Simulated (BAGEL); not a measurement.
# triplet C2H6S at 4 levels

We compute a comparison of 4 runs (UHF/3-21G, ROHF/6-31G*, UHF/6-31G*, ROHF/cc-pVDZ) of triplet C2H6S. 

Program for the calculation: BAGEL 1.2.2.

**What is known from experiment.**

Ionisation of the gas-phase molecule gives a first ionisation potential of 8.685 ± 0.005 eV in one reference work [1] and 8.70 eV in another [2]. For electron attachment, a compiled electron affinity of −3.30 eV [2] places the anion above the neutral molecule.

Dipole measurements are represented by two compiled moments, 1.554 D [3] and 1.50 D [4]. The lower one is an older value, and later measurements support the higher.

Structural work gives a C–S–C angle of 99.0° [6], as quoted in a reference work on molecular geometry.

Proton NMR places the methyl resonance at 2.1 ppm [7], also a compiled value. Tabled shifts of this kind are normally measured in solution, so it should be compared with a calculation for the isolated molecule only with care.

Thermochemistry gives a standard enthalpy of formation of −37.24 kJ/mol for the gas [5]. To compare it with a static calculation by way of the atomisation energy, the molecule's zero-point energy has to be included; this lowers the atomisation energy by roughly 2 eV.

Gas-phase protonation at sulfur gives a proton affinity of 839.7 kJ/mol, compiled from work of 1980 [8]. This rests on an old scale, and the modern evaluated value is about 9 kJ/mol lower. Zero-point motion of the added proton also puts the proton affinity below the static protonation energy, by roughly 25 kJ/mol.

All these values are taken from reference works.

Sources

[1] a printed reference work, on ionization potentials of molecular species
[2] a printed reference work, on absolute electronegativity and hardness of atoms and ligands
[3] a printed reference work, on physical properties of adsorbate gases and vapors
[4] a printed reference work, on electric dipole moments of carbon-containing molecules
[5] a printed reference work, on thermodynamic data of sulfur compounds
[6] a printed reference work, on molecular geometry and bond angles from electron pair domains
[7] a printed reference work, on proton NMR shifts, units and azeotrope tables
[8] a printed reference work, on basicity and complexation of saturated heterocycles

The runs below aren't set against these values.

## 1. Starting point

The species is C2H6S (9 atoms), meant as a triplet with charge 0. As SMILES of the parent species, `CSC`. Geometry: relaxed at PBE0-D4/def2-TZVP. That shape belongs to the parent species and isn't relaxed for this state.

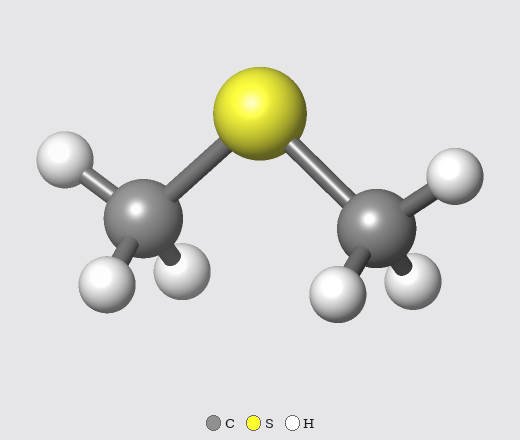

Viewed from a chosen angle; carbon grey, sulfur yellow, hydrogen white.

## 2. The energy at UHF/3-21G (density fitting with qzvpp-jkfit) (run 1)

The input, input.json:

```json
{ "bagel": [

{
  "title": "molecule",
  "basis": "3-21g",
  "df_basis": "qzvpp-jkfit",
  "angstrom": "true",
  "geometry": [
    { "atom": "C", "xyz": [   -0.474900,    1.046900,   -0.732500 ] },
    { "atom": "S", "xyz": [    0.826500,   -0.185400,   -0.836000 ] },
    { "atom": "C", "xyz": [    0.522600,   -1.063400,    0.700100 ] },
    { "atom": "H", "xyz": [   -1.461300,    0.579200,   -0.706700 ] },
    { "atom": "H", "xyz": [   -0.404700,    1.666000,   -1.627400 ] },
    { "atom": "H", "xyz": [   -0.347400,    1.684100,    0.145100 ] },
    { "atom": "H", "xyz": [   -0.474300,   -1.508800,    0.710500 ] },
    { "atom": "H", "xyz": [    1.262800,   -1.861300,    0.767400 ] },
    { "atom": "H", "xyz": [    0.639300,   -0.403800,    1.562500 ] }
  ]
},
{
  "title": "uhf",
  "nopen": 2
},
{
  "title": "print",
  "file": "orbitals.molden",
  "orbitals": "true"
}

]}
```

Command:

```console
$ BAGEL_NUM_THREADS=1 BAGEL input.json > input.out
```

Output:

```text
* using 1 threads per process

  ===============================================================
  ===============================================================

  *** Geometry ***

  { "atom" : "C", "xyz" : [     -0.897431,      1.978354,     -1.384224 ] },
  { "atom" : "S", "xyz" : [      1.561859,     -0.350355,     -1.579811 ] },
  { "atom" : "C", "xyz" : [      0.987571,     -2.009535,      1.322997 ] },
  { "atom" : "H", "xyz" : [     -2.761457,      1.094529,     -1.335469 ] },
  { "atom" : "H", "xyz" : [     -0.764772,      3.148284,     -3.075340 ] },
  { "atom" : "H", "xyz" : [     -0.656491,      3.182488,      0.274199 ] },
  { "atom" : "H", "xyz" : [     -0.896297,     -2.851219,      1.342650 ] },
  { "atom" : "H", "xyz" : [      2.386346,     -3.517347,      1.450176 ] },
  { "atom" : "H", "xyz" : [      1.208102,     -0.763071,      2.952697 ] },

  Number of auxiliary basis functions:      386

  Since a DF basis is specified, we compute 2- and 3-index integrals:
    o Being stored without compression. Storage requirement is 0.006 GB

  Number of basis functions:       43
  Number of electrons      :       34

    * METHOD: MOLECULE                             0.11

  *** Open-shell HF ***

  === Nuclear Repulsion ===
   111.3970658976

      * DIIS with orbital gradients will be used.

  === UHF iteration (3-21g) ===
      0       -474.05483643          0.03165055           0.04
      1       -474.10839926          0.00844265           0.04
      2       -474.11520883          0.00395499           0.04
      3       -474.11640527          0.00121073           0.04
      4       -474.11686198          0.00021511           0.04
      5       -474.11690990          0.00005890           0.04
[... 17 lines of this table left out ...]
     23       -474.11692373          0.00000001           0.04
     24       -474.11692373          0.00000001           0.04
    * SCF iteration converged.

    * S^2 (UHF) is 2.0127

    * Permanent dipole moment:
           (    0.382829,    -0.082966,    -0.392901) a.u.

    * METHOD: UHF                                  1.13

    * METHOD: PRINT                                0.01

  ===============================================================
```

Wall time 1.4 s (1 thread of Arm Neoverse V1, shared host).

## 3. A single-point energy at ROHF/6-31G(d) (density fitting with qzvpp-jkfit, spherical functions) (run 2)

The input, hf.json:

```json
{ "bagel" : [

{
  "title" : "molecule",
  "basis" : "6-31gs.json",
  "df_basis" : "qzvpp-jkfit",
  "angstrom" : "true",
  "geometry" : [
    { "atom" : "C", "xyz" : [      -0.474900,       1.046900,      -0.732500 ] },
    { "atom" : "S", "xyz" : [       0.826500,      -0.185400,      -0.836000 ] },
    { "atom" : "C", "xyz" : [       0.522600,      -1.063400,       0.700100 ] },
    { "atom" : "H", "xyz" : [      -1.461300,       0.579200,      -0.706700 ] },
    { "atom" : "H", "xyz" : [      -0.404700,       1.666000,      -1.627400 ] },
    { "atom" : "H", "xyz" : [      -0.347400,       1.684100,       0.145100 ] },
    { "atom" : "H", "xyz" : [      -0.474300,      -1.508800,       0.710500 ] },
    { "atom" : "H", "xyz" : [       1.262800,      -1.861300,       0.767400 ] },
    { "atom" : "H", "xyz" : [       0.639300,      -0.403800,       1.562500 ] }
  ]
},

{ "title" : "rohf", "nopen" : 2 },

{ "title" : "print", "file" : "orbitals.molden", "orbitals" : "true" }

]}
```

The basis set 6-31G* is read from a file made from the Basis Set Exchange's data (not shown).

Command:

```console
$ BAGEL_NUM_THREADS=1 BAGEL hf.json > hf.out
```

Output:

```text
* using 1 threads per process

  ===============================================================
  ===============================================================

  *** Geometry ***

  { "atom" : "C", "xyz" : [     -0.897431,      1.978354,     -1.384224 ] },
  { "atom" : "S", "xyz" : [      1.561859,     -0.350355,     -1.579811 ] },
  { "atom" : "C", "xyz" : [      0.987571,     -2.009535,      1.322997 ] },
  { "atom" : "H", "xyz" : [     -2.761457,      1.094529,     -1.335469 ] },
  { "atom" : "H", "xyz" : [     -0.764772,      3.148284,     -3.075340 ] },
  { "atom" : "H", "xyz" : [     -0.656491,      3.182488,      0.274199 ] },
  { "atom" : "H", "xyz" : [     -0.896297,     -2.851219,      1.342650 ] },
  { "atom" : "H", "xyz" : [      2.386346,     -3.517347,      1.450176 ] },
  { "atom" : "H", "xyz" : [      1.208102,     -0.763071,      2.952697 ] },

  Number of auxiliary basis functions:      386

  Since a DF basis is specified, we compute 2- and 3-index integrals:
    o Being stored without compression. Storage requirement is 0.010 GB

  Number of basis functions:       58
  Number of electrons      :       34

    * METHOD: MOLECULE                             0.14

  *** Open-shell HF ***

  === Nuclear Repulsion ===
   111.3970658976

      * DIIS with orbital gradients will be used.

  === ROHF iteration (6-31gs.json) ===
      0       -476.43738077          0.02897521           0.06
      1       -476.51421174          0.01012926           0.06
      2       -476.52623903          0.00428235           0.06
      3       -476.52880270          0.00140785           0.06
      4       -476.52940544          0.00021819           0.06
      5       -476.52950388          0.00006444           0.06
      6       -476.52951802          0.00002728           0.06
      7       -476.52952168          0.00000995           0.07
      8       -476.52952274          0.00000154           0.06
      9       -476.52952318          0.00000036           0.06
     10       -476.52952325          0.00000012           0.06
     11       -476.52952325          0.00000004           0.06
     12       -476.52952326          0.00000001           0.06
     13       -476.52952326          0.00000001           0.06
    * SCF iteration converged.

    * S^2 (ROHF) is 2.0000

    * Permanent dipole moment:
           (    0.495818,    -0.109340,    -0.506462) a.u.

    * METHOD: ROHF                                 0.94

    * METHOD: PRINT                                0.01

  ===============================================================
```

It took 1.2 s on 1 thread of Arm Neoverse V1, shared host.

## 4. A single-point energy at UHF/6-31G(d) (density fitting with qzvpp-jkfit, spherical functions) (run 3)

The input, job.json:

```json
{ "bagel" : [

{
  "title" : "molecule",
  "basis" : "6-31gs.json",
  "df_basis" : "qzvpp-jkfit",
  "angstrom" : "true",
  "geometry" : [
    { "atom" : "C", "xyz" : [      -0.474900,       1.046900,      -0.732500 ] },
    { "atom" : "S", "xyz" : [       0.826500,      -0.185400,      -0.836000 ] },
    { "atom" : "C", "xyz" : [       0.522600,      -1.063400,       0.700100 ] },
    { "atom" : "H", "xyz" : [      -1.461300,       0.579200,      -0.706700 ] },
    { "atom" : "H", "xyz" : [      -0.404700,       1.666000,      -1.627400 ] },
    { "atom" : "H", "xyz" : [      -0.347400,       1.684100,       0.145100 ] },
    { "atom" : "H", "xyz" : [      -0.474300,      -1.508800,       0.710500 ] },
    { "atom" : "H", "xyz" : [       1.262800,      -1.861300,       0.767400 ] },
    { "atom" : "H", "xyz" : [       0.639300,      -0.403800,       1.562500 ] }
  ]
},

{
  "title" : "uhf",
  "nopen" : 2
},

{
  "title" : "print",
  "file" : "orbitals.molden",
  "orbitals" : "true"
}

]}
```

The basis set 6-31G* is read from a file made from the Basis Set Exchange's data (not shown).

Command:

```console
$ BAGEL_NUM_THREADS=1 BAGEL job.json > job.out
```

Output:

```text
* using 1 threads per process

  ===============================================================
  ===============================================================

  *** Geometry ***

  { "atom" : "C", "xyz" : [     -0.897431,      1.978354,     -1.384224 ] },
  { "atom" : "S", "xyz" : [      1.561859,     -0.350355,     -1.579811 ] },
  { "atom" : "C", "xyz" : [      0.987571,     -2.009535,      1.322997 ] },
  { "atom" : "H", "xyz" : [     -2.761457,      1.094529,     -1.335469 ] },
  { "atom" : "H", "xyz" : [     -0.764772,      3.148284,     -3.075340 ] },
  { "atom" : "H", "xyz" : [     -0.656491,      3.182488,      0.274199 ] },
  { "atom" : "H", "xyz" : [     -0.896297,     -2.851219,      1.342650 ] },
  { "atom" : "H", "xyz" : [      2.386346,     -3.517347,      1.450176 ] },
  { "atom" : "H", "xyz" : [      1.208102,     -0.763071,      2.952697 ] },

  Number of auxiliary basis functions:      386

  Since a DF basis is specified, we compute 2- and 3-index integrals:
    o Being stored without compression. Storage requirement is 0.010 GB

  Number of basis functions:       58
  Number of electrons      :       34

    * METHOD: MOLECULE                             0.14

  *** Open-shell HF ***

  === Nuclear Repulsion ===
   111.3970658976

      * DIIS with orbital gradients will be used.

  === UHF iteration (6-31gs.json) ===
      0       -476.43738077          0.02897521           0.06
      1       -476.51931837          0.01000139           0.06
      2       -476.53158754          0.00423431           0.06
      3       -476.53396522          0.00134616           0.06
      4       -476.53465955          0.00022616           0.06
      5       -476.53470868          0.00006773           0.06
      6       -476.53471871          0.00003037           0.06
      7       -476.53472153          0.00001465           0.06
      8       -476.53472295          0.00000513           0.06
      9       -476.53472316          0.00000179           0.06
     10       -476.53472318          0.00000056           0.06
     11       -476.53472318          0.00000024           0.06
     12       -476.53472318          0.00000009           0.06
     13       -476.53472318          0.00000003           0.06
     14       -476.53472318          0.00000002           0.06
     15       -476.53472318          0.00000002           0.06
     16       -476.53472318          0.00000002           0.06
     17       -476.53472318          0.00000001           0.06
     18       -476.53472318          0.00000001           0.06
     19       -476.53472318          0.00000001           0.06
    * SCF iteration converged.

    * S^2 (UHF) is 2.0162

    * Permanent dipole moment:
           (    0.490220,    -0.108075,    -0.500778) a.u.

    * METHOD: UHF                                  1.27

    * METHOD: PRINT                                0.01

  ===============================================================
```

Run time: 1.6 s. Hardware: 1 thread of Arm Neoverse V1, shared host.

## 5. The energy at ROHF/cc-pVDZ (density fitting with qzvpp-jkfit) (run 4)

The input, input.json:

```json
{ "bagel" : [

{
  "title" : "molecule",
  "basis" : "cc-pvdz.json",
  "df_basis" : "qzvpp-jkfit",
  "angstrom" : "true",
  "geometry" : [
    { "atom" : "C", "xyz" : [      -0.474900,       1.046900,      -0.732500 ] },
    { "atom" : "S", "xyz" : [       0.826500,      -0.185400,      -0.836000 ] },
    { "atom" : "C", "xyz" : [       0.522600,      -1.063400,       0.700100 ] },
    { "atom" : "H", "xyz" : [      -1.461300,       0.579200,      -0.706700 ] },
    { "atom" : "H", "xyz" : [      -0.404700,       1.666000,      -1.627400 ] },
    { "atom" : "H", "xyz" : [      -0.347400,       1.684100,       0.145100 ] },
    { "atom" : "H", "xyz" : [      -0.474300,      -1.508800,       0.710500 ] },
    { "atom" : "H", "xyz" : [       1.262800,      -1.861300,       0.767400 ] },
    { "atom" : "H", "xyz" : [       0.639300,      -0.403800,       1.562500 ] }
  ]
},

{
  "title" : "rohf",
  "nopen" : 2
},

{
  "title" : "print",
  "file" : "orbitals.molden",
  "orbitals" : "true"
}

]}
```

The basis set cc-pVDZ is read from a file made from the Basis Set Exchange's data (not shown).

Command:

```console
$ BAGEL_NUM_THREADS=1 BAGEL input.json > input.out
```

Output:

```text
* using 1 threads per process

  ===============================================================
  ===============================================================

  *** Geometry ***

  { "atom" : "C", "xyz" : [     -0.897431,      1.978354,     -1.384224 ] },
  { "atom" : "S", "xyz" : [      1.561859,     -0.350355,     -1.579811 ] },
  { "atom" : "C", "xyz" : [      0.987571,     -2.009535,      1.322997 ] },
  { "atom" : "H", "xyz" : [     -2.761457,      1.094529,     -1.335469 ] },
  { "atom" : "H", "xyz" : [     -0.764772,      3.148284,     -3.075340 ] },
  { "atom" : "H", "xyz" : [     -0.656491,      3.182488,      0.274199 ] },
  { "atom" : "H", "xyz" : [     -0.896297,     -2.851219,      1.342650 ] },
  { "atom" : "H", "xyz" : [      2.386346,     -3.517347,      1.450176 ] },
  { "atom" : "H", "xyz" : [      1.208102,     -0.763071,      2.952697 ] },

  Number of auxiliary basis functions:      386

  Since a DF basis is specified, we compute 2- and 3-index integrals:
    o Being stored without compression. Storage requirement is 0.018 GB

  Number of basis functions:       76
  Number of electrons      :       34

    * METHOD: MOLECULE                             0.15

  *** Open-shell HF ***

  === Nuclear Repulsion ===
   111.3970658976

      * DIIS with orbital gradients will be used.

  === ROHF iteration (cc-pvdz.json) ===
      0       -476.40276755          0.02835025           0.08
      1       -476.52071440          0.01234419           0.08
      2       -476.54312844          0.00577293           0.08
      3       -476.54888259          0.00151791           0.08
      4       -476.55024974          0.00038381           0.08
      5       -476.55048991          0.00016690           0.08
      6       -476.55054140          0.00006994           0.08
      7       -476.55056231          0.00002102           0.08
      8       -476.55056875          0.00000350           0.08
      9       -476.55056980          0.00000108           0.09
     10       -476.55057011          0.00000038           0.08
     11       -476.55057011          0.00000011           0.08
     12       -476.55057011          0.00000003           0.08
     13       -476.55057011          0.00000001           0.08
     14       -476.55057011          0.00000001           0.08
    * SCF iteration converged.

    * S^2 (ROHF) is 2.0000

    * Permanent dipole moment:
           (    0.314901,    -0.069369,    -0.321731) a.u.

    * METHOD: ROHF                                 1.34

    * METHOD: PRINT                                0.02

  ===============================================================
```

Run time: 1.7 s. Hardware: 1 thread of Arm Neoverse V1, shared host.

## 6. Overview of the runs

| run | level | energy (Eh) | dipole moment (D) | ⟨S²⟩ | wall time |
| --- | --- | --- | --- | --- | --- |
| 1 | UHF/3-21G (density fitting with qzvpp-jkfit) | -474.116924 | 1.41 | 2.013 | 1.4 s |
| 2 | ROHF/6-31G* (density fitting with qzvpp-jkfit, spherical functions) | -476.529523 | 1.82 | 2.000 | 1.2 s |
| 3 | UHF/6-31G* (density fitting with qzvpp-jkfit, spherical functions) | -476.534723 | 1.80 | 2.016 | 1.6 s |
| 4 | ROHF/cc-pVDZ (density fitting with qzvpp-jkfit) | -476.550570 | 1.16 | 2.000 | 1.7 s |

## 7. Summary of results

```
            quantity          value
 run 4: total energy  -476.55057 Eh
run 4: dipole moment         1.16 D
         run 4: ⟨S²⟩          2.000
```

What this shows: The dipole moment (its size) runs from 1.16 D (ROHF/cc-pVDZ) to 1.82 D (ROHF/6-31G*). All runs together took 5.8 s, the longest 1.7 s.
